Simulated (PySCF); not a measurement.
**Cu2 (SMILES [Cu][Cu]) at SCS-MP2/def2-SVPD**

Aim: the vertical singlet–triplet gap of Cu2 at SCS-MP2/def2-SVPD, from 2 runs. The job is set up through a Python script.

The calculation is run with PySCF 2.14.0.

9 further runs of the same task are left out: 3 that didn't finish, 6 set aside as unsound or not needed.

**What is known from experiment.**

The values below describe the free Cu₂ molecule and are all taken from reference works. The spectroscopic constants refer to its ¹Σg⁺ ground state.

Supersonic beam spectroscopy, applied to dimers in a jet, gives a first ionisation potential of 7.894 ± 0.015 eV [2]. A second compilation lists 7.90 eV [1], the same within that uncertainty. The jet work also gives a harmonic stretching frequency of 266.1 cm⁻¹ [2]. Compiled spectroscopic data put ωe at 266.4 cm⁻¹ [6], while another value from gas-phase spectroscopy is 264.55 cm⁻¹ [3]. These three frequencies span just under 2 cm⁻¹.

Optical spectroscopy of the gas-phase dimer gives an equilibrium bond length of 2.220 Å [2]. A compiled distance of 4.19 a.u. [7] agrees with this to within 0.01 Å. Another compilation has 2.21 Å [6], slightly below the usual 2.22 Å and possibly truncated, so 2.220 Å is the better reference.

High-temperature mass spectrometry gives a dissociation energy D₀ of 2.04 eV, corrected to 0 K with partition functions [3]. Compiled bond energies of 46 kcal/mol [4] and 45 ± 2 kcal/mol [5] correspond to about 2.0 eV, and the mass-spectrometric result lies right at the upper limit of the range quoted for the latter. A well depth Dₑ calculated with fixed nuclei should be compared with D₀ only after subtracting the zero-point energy of the stretch, about 0.02 eV.

Thermochemical tables give a standard enthalpy of formation of 484.2 kJ/mol for the gaseous dimer [8]. This is measured from solid copper, so it combines the cost of vaporising two atoms with the energy regained when they bind, and is not itself a bond energy.

Sources

[1] a printed reference work, on ionic radii, ionisation potentials and electron affinities
[2] a printed reference work, on bond lengths and energies of transition metal dimers
[3] a printed reference work, on spectroscopic constants of transition-metal dimer molecules
[4] a printed reference work, on lone pairs, electronegativity and diatomic bond energies
[5] a printed reference work, on relativistic effects in heavy metal hydrides and dimers
[6] a printed reference work, on molecular orbitals and spectroscopic parameters of dimers
[7] a printed reference work, on real-space finite-difference calculations of diatomic molecules
[8] a printed reference work, on standard thermodynamic properties of inorganic substances

This is context; the session makes no direct comparison.

## (1) Starting point

The species is Cu2 (2 atoms), meant as a singlet with charge 0. SMILES: `[Cu][Cu]`. Geometry: the measured bond length.

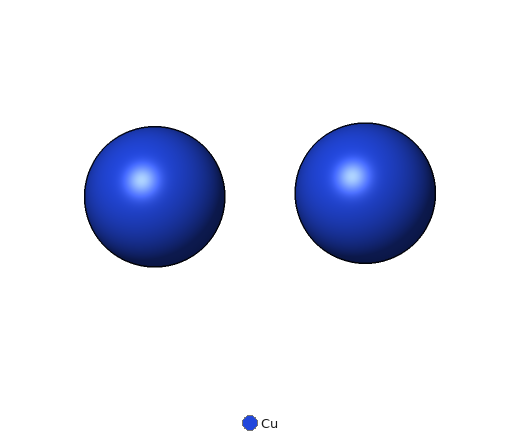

The structure, seen from a chosen angle (copper blue).

## (2) The energy at SCS-MP2/def2-SVPD

Input file input.py:

```python
from pyscf import gto, mp

mol = gto.M(
    atom='''
Cu     0.000000     0.000000     0.000000
Cu     0.000000     0.000000     2.219700
''',
    verbose=4,
    max_memory=1860,
    basis='def2-svpd',
)

mf = mol.RHF()
mf.conv_tol = 1e-10
mf.kernel()
if not mf.converged:
    mf = mf.newton().run(mf.mo_coeff, mf.mo_occ)

pt = mp.MP2(mf, frozen=10).run()
energy = mf.e_tot + 1.2 * pt.e_corr_os + pt.e_corr_ss / 3
print('E(%s) = %.9f' % ('SCS-MP2', energy))
```

On the command line:

```
$ OMP_NUM_THREADS=1 python input.py
```

The log of the run:

```text
PySCF version 2.14.0

[INPUT] num. atoms = 2
[INPUT] num. electrons = 58
[INPUT] charge = 0
[INPUT] spin (= nelec alpha-beta = 2S) = 0
[INPUT] symmetry False subgroup None
[INPUT] Mole.unit = angstrom
[INPUT] Symbol           X                Y                Z      unit          X                Y                Z       unit  Magmom
[INPUT]  1 Cu     0.000000000000   0.000000000000   0.000000000000 AA    0.000000000000   0.000000000000   0.000000000000 Bohr   0.0
[INPUT]  2 Cu     0.000000000000   0.000000000000   2.219700000000 AA    0.000000000000   0.000000000000   4.194625078697 Bohr   0.0

nuclear repulsion = 200.494676930991
number of shells = 24
number of NR pGTOs = 152
number of NR cGTOs = 68
basis = def2-svpd
ecp = {}

******** <class 'pyscf.scf.hf.RHF'> ********
method = RHF
initial guess = minao
damping factor = 0
level_shift factor = 0
DIIS = <class 'pyscf.scf.diis.CDIIS'>
diis_start_cycle = 1
diis_space = 8
diis_damp = 0
SCF conv_tol = 1e-10
SCF conv_tol_grad = None
SCF max_cycles = 50
direct_scf = True
direct_scf_tol = 1e-13
Set gradient conv threshold to 1e-05
Initial guess from minao.
init E= -3276.68650636859
  HOMO = -0.199594397867716  LUMO = -0.0183271718667708  gap/eV = 4.93253
cycle= 1 E= -3277.38743693204  delta_E= -0.701  |g|= 0.265  |ddm|= 1.19
  HOMO = -0.236322635224511  LUMO = 0.0112052271516987  gap/eV = 6.73558
cycle= 2 E= -3277.38942852529  delta_E= -0.00199  |g|= 0.24  |ddm|= 0.395
  HOMO = -0.229295386867235  LUMO = 0.0149603205712259  gap/eV = 6.64654
cycle= 3 E= -3277.39732329072  delta_E= -0.00789  |g|= 0.0127  |ddm|= 0.228
  HOMO = -0.229608928889584  LUMO = 0.0158591441338629  gap/eV = 6.67953
cycle= 4 E= -3277.39745409359  delta_E= -0.000131  |g|= 0.00588  |ddm|= 0.0314
  HOMO = -0.229215964498008  LUMO = 0.0164845984303996  gap/eV = 6.68585
cycle= 5 E= -3277.39748423611  delta_E= -3.01e-05  |g|= 0.00112  |ddm|= 0.0253
  HOMO = -0.229232442094375  LUMO = 0.0166077869833137  gap/eV = 6.68965
cycle= 6 E= -3277.39748606237  delta_E= -1.83e-06  |g|= 0.000258  |ddm|= 0.00655
  HOMO = -0.229243952218282  LUMO = 0.0166312008778435  gap/eV = 6.69060
cycle= 7 E= -3277.39748615283  delta_E= -9.05e-08  |g|= 6.1e-05  |ddm|= 0.00113
  HOMO = -0.229240763636993  LUMO = 0.0166312799184123  gap/eV = 6.69052
cycle= 8 E= -3277.3974861582  delta_E= -5.38e-09  |g|= 2.18e-05  |ddm|= 0.000284
  HOMO = -0.229241893755604  LUMO = 0.0166296343658834  gap/eV = 6.69051
cycle= 9 E= -3277.39748615899  delta_E= -7.91e-10  |g|= 5e-06  |ddm|= 0.000117
  HOMO = -0.229242340001005  LUMO = 0.0166292284036746  gap/eV = 6.69051
cycle= 10 E= -3277.39748615903  delta_E= -3.64e-11  |g|= 1.23e-06  |ddm|= 3.02e-05
  HOMO = -0.22924227860566  LUMO = 0.0166292583761383  gap/eV = 6.69051
Extra cycle  E= -3277.39748615904  delta_E= -7.28e-12  |g|= 6.71e-07  |ddm|= 4.89e-06
converged SCF energy = -3277.39748615904

******** <class 'pyscf.mp.mp2.RMP2'> ********
nocc = 19, nmo = 58
frozen orbitals 10
E(RMP2) = -3278.1677650781  E_corr = -0.770278919067062
E(SCS-RMP2) = -3278.07916285757  E_corr = -0.681676698529129
E_corr(same-spin) = -0.279990005020784
E_corr(oppo-spin) = -0.490288914046279
E(SCS-MP2) = -3278.079162858
```

Wall time 1.5 s (1 thread of Arm Neoverse V1, shared host); peak memory 0.15 GiB.

## (3) The triplet, same level

Input file run.py:

```python
from pyscf import gto, mp

system = gto.M(
    atom='''
Cu       0.000000       0.000000       0.000000
Cu       0.000000       0.000000       2.219700
''',
    max_memory=1860,
    spin=2,
    verbose=3,
    basis='def2-svpd',
)

mf = system.UHF()
mf.conv_tol = 1e-10
mf.kernel()
if not mf.converged:
    mf = mf.newton().run(mf.mo_coeff, mf.mo_occ)

pt = mp.MP2(mf, frozen=10).run()
energy = mf.e_tot + 1.2 * pt.e_corr_os + pt.e_corr_ss / 3
print('Final energy', energy)
```

On the command line:

```
$ OMP_NUM_THREADS=1 python run.py
```

The log of the run:

```text
WARN: HOMO -0.0183271718667708 >= LUMO -0.199594397867716

converged SCF energy = -3277.35196273514  <S^2> = 2.0043576  2S+1 = 3.0029036
E(UMP2) = -3278.09950049184  E_corr = -0.747537756705776
E(SCS-UMP2) = -3278.00765507183  E_corr = -0.65569233668726
Final energy -3278.0076550718263
```

Run time: 2 s. Hardware: 1 thread of Arm Neoverse V1, shared host; peak memory 0.16 GiB.

## (4) What came out

At SCS-MP2/def2-SVPD, 10 core orbitals frozen:

| quantity | value |
| --- | --- |
| singlet: total energy | -3278.07916 Eh |
| singlet: dipole moment (Hartree–Fock density) | 0.00 D |
| singlet: HOMO energy (Hartree–Fock orbitals) | -6.24 eV |
| singlet: LUMO energy (Hartree–Fock orbitals) | 0.45 eV |
| singlet: HOMO–LUMO gap (Hartree–Fock orbitals) | 6.69 eV |
| singlet: correlation energy (10 core orbitals frozen) | -681.7 mEh |
| triplet: total energy | -3278.00766 Eh |
| triplet: dipole moment (Hartree–Fock density) | 0.00 D |
| triplet: HOMO energy (Hartree–Fock orbitals) (highest over α and β) | -4.81 eV |
| triplet: LUMO energy (Hartree–Fock orbitals) (lowest over α and β) | -0.45 eV |
| triplet: correlation energy (10 core orbitals frozen) | -655.7 mEh |
| triplet: ⟨S²⟩ of the reference determinant | 2.004 |
| vertical energy of the triplet above the singlet | 1.946 eV |

What this shows: At this shape the triplet lies 1.95 eV (45 kcal/mol) above the singlet.
